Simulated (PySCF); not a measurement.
# BrF: field gradients at the nuclei

How much do the quadrupole couplings of BrF depend on the level of theory? Each job file holds the settings and the coordinates that a driver script hands to the program.

Method: the levels named in each step, in PySCF 2.14.0, density-fitted response routines.

**What is known from experiment.**

All values here are compiled ones for gaseous BrF, better suited to checking a calculation broadly than to fine tests.

The bond length is given as 1.76 Å, mainly from molecular spectroscopy [4], and as 1.7556 Å [5]. The second is an older value, slightly below the usual equilibrium length of 1.76 Å, so its last two digits should carry little weight.

The bond dissociation energy is 59.4 kcal/mol at 298 K [9]. The same figure recurs elsewhere [10][11] and counts once; it is old, and some later compilations give more. A static calculation without spin-orbit coupling should come out roughly 4 kcal/mol higher, mostly because of the splitting in atomic bromine. Zero-point energy, about 1 kcal/mol, is nearly cancelled by the thermal correction to 298 K.

The formation enthalpy is −58.6 kJ/mol at 298.15 K [1], −12.1 ± 0.4 kcal/mol (about −51 kJ/mol) at 0 K [3], and −93.8 kJ/mol in another compilation [2]. The first two agree once the heat content of the elements, chiefly condensed bromine, is allowed for. Combined with the enthalpies of the gaseous atoms, −58.6 kJ/mol also reproduces the dissociation energy above, whereas −93.8 kJ/mol would require a bond stronger by some 35 kJ/mol and is doubtful.

The dipole moment is listed as 1.42 D [6] and 1.29 D [7]. The lower figure is an old microwave value, and later measurements support the higher.

The ⁷⁹Br quadrupole coupling is 1089.0 MHz in magnitude [8], an old value that tests the size of the computed field gradient but not its sign.

Sources

[1] a printed reference work, on standard electrode potentials and thermochemical data tables
[2] a printed reference work, on standard thermodynamic properties of inorganic substances
[3] a printed reference work, on enthalpies of formation of small gas molecules
[4] a printed reference work, on bond energies and bond lengths of simple molecules
[5] a printed reference work, on bond force constants and lengths of diatomic molecules
[6] a printed reference work, on molecular shape, bond polarity and dipole moments
[7] a printed reference work, on preparation and properties of halogen fluorides
[8] a printed reference work, on nuclear quadrupole coupling in diatomic halides
[9] a printed reference work, on bond dissociation energies of gaseous molecules
[10] a printed reference work, on lone pairs, electronegativity and diatomic bond energies
[11] a printed reference work, on thermodynamic properties of gaseous interhalogen compounds

This is context; the session makes no direct comparison.

### Step 1. Starting point

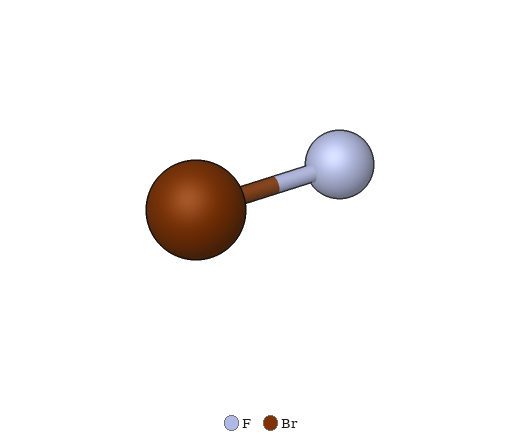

The starting structure, seen from a chosen angle (fluorine light blue, bromine brown).

Coordinates:

```xyz
2

F     0.0000    0.0000    0.0000
Br    0.0000    0.0000    1.7994
```

### Step 2. Geometry, PBE0-D3(BJ)/def2-TZVP

Input file job.txt:

```
{"job": {"xc": "PBE0", "basis": "def2-TZVP", "d3": "d3bj", "grid": 2, "kind": "geom"}, "charge": 0, "multiplicity": 1}
F      0.000000     0.000000     0.000000
Br     0.000000     0.000000     1.799390
```

The program printed:

```text
step   0  E = -2673.58407701  max force = 0.021943
step   1  E = -2673.58506531  max force = 0.000783
step   2  E = -2673.58506640  max force = 0.000097
optimisation converged
```

Wall time 15 s (2 threads of Intel Xeon at 2.50GHz (Skylake/Cascade Lake), shared host); peak memory 0.3 GiB.

It ended at:

```xyz
2

F     0.0000    0.0000    0.0230
Br    0.0000    0.0000    1.7764
```

### Step 3. Field gradients, PBE0/def2-TZVPP

Input file job.txt:

```
{"job": {"kind": "efgt", "xc": "PBE0", "basis": "def2-TZVPP"}, "charge": 0, "multiplicity": 1}
F      0.000000    -0.000000     0.023011
Br    -0.000000     0.000000     1.776379
```

The program printed:

```text
coarse grid: 12632 points
cycle   1  E = -2673.5461305371  dE = -9.096e-01  |g| = 5.367e-01  |ddm| = 1.463e+00
cycle   2  E = -2673.4528104948  dE =  9.332e-02  |g| = 9.171e-01  |ddm| = 7.059e-01
cycle   3  E = -2673.5820439666  dE = -1.292e-01  |g| = 1.314e-01  |ddm| = 4.858e-01
cycle   4  E = -2673.5846372270  dE = -2.593e-03  |g| = 1.865e-02  |ddm| = 7.009e-02
cycle   5  E = -2673.5846824130  dE = -4.519e-05  |g| = 2.258e-03  |ddm| = 1.117e-02
cycle   6  E = -2673.5846832134  dE = -8.004e-07  |g| = 3.999e-04  |ddm| = 1.808e-03
final grid: 34688 points
cycle   7  E = -2673.5846811168  dE =  5.244e-08  |g| = 7.717e-04  |ddm| = 6.826e-04
cycle   8  E = -2673.5846808239  dE =  2.929e-07  |g| = 1.539e-03  |ddm| = 1.167e-03
cycle   9  E = -2673.5846812284  dE = -4.045e-07  |g| = 5.866e-05  |ddm| = 7.304e-04
cycle  10  E = -2673.5846812292  dE = -8.363e-10  |g| = 4.220e-06  |ddm| = 4.361e-05
converged SCF energy = -2673.5846812292

Field-gradient tensors (au): xx yy zz xy xz yz
  0 F    -1.93759   -1.93759    3.87518    0.00000   -0.00000    0.00000
  1 Br   -6.85428   -6.85428   13.70857    0.00000   -0.00000   -0.00000
```

It took 5.3 s on 2 threads of Intel Xeon at 2.50GHz (Skylake/Cascade Lake), shared host; peak memory 0.32 GiB.

### Step 4. Field gradients, PBE/def2-TZVPP

Input file job.txt:

```
{"job": {"kind": "efgt", "xc": "PBE", "basis": "def2-TZVPP"}, "charge": 0, "multiplicity": 1}
F      0.000000    -0.000000     0.023011
Br    -0.000000     0.000000     1.776379
```

The program printed:

```text
coarse grid: 12632 points
cycle   1  E = -2673.4525858205  dE = -8.598e-01  |g| = 6.450e-01  |ddm| = 1.486e+00
cycle   2  E = -2673.1026825689  dE =  3.499e-01  |g| = 1.529e+00  |ddm| = 1.036e+00
cycle   3  E = -2673.4920411749  dE = -3.894e-01  |g| = 2.643e-01  |ddm| = 8.718e-01
cycle   4  E = -2673.5038398962  dE = -1.180e-02  |g| = 3.774e-02  |ddm| = 1.513e-01
cycle   5  E = -2673.5040271243  dE = -1.872e-04  |g| = 1.307e-02  |ddm| = 3.574e-02
cycle   6  E = -2673.5040649503  dE = -3.783e-05  |g| = 2.558e-03  |ddm| = 1.242e-02
cycle   7  E = -2673.5040665317  dE = -1.581e-06  |g| = 3.495e-04  |ddm| = 1.930e-03
final grid: 34688 points
cycle   8  E = -2673.5040630645  dE = -2.922e-08  |g| = 4.182e-04  |ddm| = 6.108e-04
cycle   9  E = -2673.5040630467  dE =  1.775e-08  |g| = 5.656e-04  |ddm| = 5.267e-04
cycle  10  E = -2673.5040630796  dE = -3.287e-08  |g| = 2.130e-04  |ddm| = 3.001e-04
cycle  11  E = -2673.5040630885  dE = -8.845e-09  |g| = 8.120e-06  |ddm| = 1.242e-04
cycle  12  E = -2673.5040630885  dE = -2.592e-11  |g| = 1.420e-06  |ddm| = 1.070e-05
converged SCF energy = -2673.5040630885

Field-gradient tensors (au): xx yy zz xy xz yz
  0 F    -1.91536   -1.91536    3.83072   -0.00000   -0.00000   -0.00000
  1 Br   -6.72502   -6.72502   13.45004    0.00000   -0.00000    0.00000
```

It took 7.2 s on 2 threads of Intel Xeon at 2.50GHz (Skylake/Cascade Lake), shared host; peak memory 0.32 GiB.

### Step 5. Field gradients, B3LYP/def2-TZVPP

Input file job.txt:

```
{"job": {"kind": "efgt", "xc": "B3LYP", "basis": "def2-TZVPP"}, "charge": 0, "multiplicity": 1}
F      0.000000    -0.000000     0.023011
Br    -0.000000     0.000000     1.776379
```

The program printed:

```text
coarse grid: 12632 points
cycle   1  E = -2673.9617912146  dE = -8.963e-01  |g| = 5.945e-01  |ddm| = 1.464e+00
cycle   2  E = -2673.8075246872  dE =  1.543e-01  |g| = 1.123e+00  |ddm| = 8.164e-01
cycle   3  E = -2674.0044911626  dE = -1.970e-01  |g| = 1.563e-01  |ddm| = 5.936e-01
cycle   4  E = -2674.0081981999  dE = -3.707e-03  |g| = 2.373e-02  |ddm| = 8.490e-02
cycle   5  E = -2674.0082720810  dE = -7.388e-05  |g| = 3.989e-03  |ddm| = 1.666e-02
cycle   6  E = -2674.0082752613  dE = -3.180e-06  |g| = 5.942e-04  |ddm| = 3.987e-03
final grid: 34688 points
cycle   7  E = -2674.0082785683  dE =  1.457e-07  |g| = 1.164e-03  |ddm| = 9.912e-04
cycle   8  E = -2674.0082777831  dE =  7.852e-07  |g| = 2.461e-03  |ddm| = 1.790e-03
cycle   9  E = -2674.0082788171  dE = -1.034e-06  |g| = 1.344e-04  |ddm| = 1.172e-03
cycle  10  E = -2674.0082788206  dE = -3.438e-09  |g| = 6.289e-06  |ddm| = 9.383e-05
cycle  11  E = -2674.0082788206  dE = -4.093e-12  |g| = 1.284e-06  |ddm| = 4.007e-06
converged SCF energy = -2674.0082788206

Field-gradient tensors (au): xx yy zz xy xz yz
  0 F    -1.93199   -1.93199    3.86398   -0.00000    0.00000   -0.00000
  1 Br   -6.94223   -6.94223   13.88445    0.00000   -0.00000    0.00000
```

Wall time 6 s (2 threads of Intel Xeon at 2.50GHz (Skylake/Cascade Lake), shared host); peak memory 0.32 GiB.

### Step 6. Field gradients, CAM-B3LYP/def2-TZVPP

Input file job.txt:

```
{"job": {"kind": "efgt", "xc": "CAM-B3LYP", "basis": "def2-TZVPP"}, "charge": 0, "multiplicity": 1}
F      0.000000    -0.000000     0.023011
Br    -0.000000     0.000000     1.776379
```

The program printed:

```text
coarse grid: 12632 points
cycle   1  E = -2674.0454693159  dE = -9.515e-01  |g| = 5.465e-01  |ddm| = 1.446e+00
cycle   2  E = -2674.0142420442  dE =  3.123e-02  |g| = 7.145e-01  |ddm| = 5.785e-01
cycle   3  E = -2674.0816146732  dE = -6.737e-02  |g| = 1.131e-01  |ddm| = 3.477e-01
cycle   4  E = -2674.0834073070  dE = -1.793e-03  |g| = 1.404e-02  |ddm| = 5.304e-02
cycle   5  E = -2674.0834311739  dE = -2.387e-05  |g| = 2.370e-03  |ddm| = 7.236e-03
cycle   6  E = -2674.0834319477  dE = -7.737e-07  |g| = 4.493e-04  |ddm| = 1.506e-03
final grid: 34688 points
cycle   7  E = -2674.0834424255  dE = -6.749e-08  |g| = 2.402e-04  |ddm| = 5.080e-04
cycle   8  E = -2674.0834424315  dE = -6.044e-09  |g| = 2.084e-04  |ddm| = 3.005e-04
cycle   9  E = -2674.0834424392  dE = -7.658e-09  |g| = 6.982e-05  |ddm| = 1.287e-04
cycle  10  E = -2674.0834424400  dE = -7.558e-10  |g| = 1.401e-05  |ddm| = 3.549e-05
converged SCF energy = -2674.0834424400

Field-gradient tensors (au): xx yy zz xy xz yz
  0 F    -1.90407   -1.90407    3.80815   -0.00000    0.00000   -0.00000
  1 Br   -7.07407   -7.07407   14.14813    0.00000   -0.00000    0.00000
```

It took 5.3 s on 2 threads of Intel Xeon at 2.50GHz (Skylake/Cascade Lake), shared host; peak memory 0.32 GiB.

### Step 7. Field gradients, HF/def2-TZVPP

Input file job.txt:

```
{"job": {"kind": "efgt", "xc": "HF", "basis": "def2-TZVPP"}, "charge": 0, "multiplicity": 1}
F      0.000000    -0.000000     0.023011
Br    -0.000000     0.000000     1.776379
```

The program printed:

```text
final grid: 34688 points
cycle   1  E = -2671.7958963543  dE = -1.052e+00  |g| = 4.102e-01  |ddm| = 1.418e+00
cycle   2  E = -2671.8179360135  dE = -2.204e-02  |g| = 2.462e-01  |ddm| = 3.652e-01
cycle   3  E = -2671.8252196002  dE = -7.284e-03  |g| = 4.232e-02  |ddm| = 1.232e-01
cycle   4  E = -2671.8255270612  dE = -3.075e-04  |g| = 1.113e-02  |ddm| = 2.630e-02
cycle   5  E = -2671.8255547078  dE = -2.765e-05  |g| = 2.992e-03  |ddm| = 7.576e-03
cycle   6  E = -2671.8255564402  dE = -1.732e-06  |g| = 4.086e-04  |ddm| = 2.023e-03
cycle   7  E = -2671.8255565052  dE = -6.496e-08  |g| = 7.671e-05  |ddm| = 4.886e-04
cycle   8  E = -2671.8255565077  dE = -2.494e-09  |g| = 1.794e-05  |ddm| = 1.081e-04
cycle   9  E = -2671.8255565078  dE = -1.064e-10  |g| = 1.921e-06  |ddm| = 2.403e-05
converged SCF energy = -2671.8255565078

Field-gradient tensors (au): xx yy zz xy xz yz
  0 F    -1.93514   -1.93514    3.87028    0.00000   -0.00000   -0.00000
  1 Br   -7.19833   -7.19833   14.39666    0.00000   -0.00000    0.00000
```

Run time: 1.1 s. Hardware: 2 threads of Intel Xeon at 2.50GHz (Skylake/Cascade Lake), shared host; peak memory 0.32 GiB.

### Step 8. Comparison

Largest principal value Vzz, in atomic units:

```csv
atom,PBE0/def2-TZVPP,PBE/def2-TZVPP,B3LYP/def2-TZVPP,CAM-B3LYP/def2-TZVPP,HF/def2-TZVPP
F1,3.8752,3.8307,3.8640,3.8081,3.8703
Br2,13.7086,13.4500,13.8845,14.1481,14.3967
CPU time,5 s,8.5 s,5.5 s,5.5 s,1.7 s
```

Couplings eQVzz/h in MHz (234.9647 × Q in barn × Vzz), with Q = 0.3087 (79Br):

```csv
nucleus,PBE0/def2-TZVPP,PBE/def2-TZVPP,B3LYP/def2-TZVPP,CAM-B3LYP/def2-TZVPP,HF/def2-TZVPP
79Br (atom 2),994.332,975.580,1007.089,1026.215,1044.242
```

### Step 9. Summary of results

| quantity | value |
| --- | --- |
| coupling of 79Br (atom 2), PBE0/def2-TZVPP | 994.332 MHz |

**Reading.** The largest coupling, that of 79Br, runs from 975.580 (PBE/def2-TZVPP) to 1044.242 MHz (HF/def2-TZVPP). The gradients are non-relativistic, at the equilibrium geometry and in principal axes; measured couplings hold vibrational averaging and refer to the inertial axes. The def2 sets are stiff near the nuclei, which limits their accuracy.
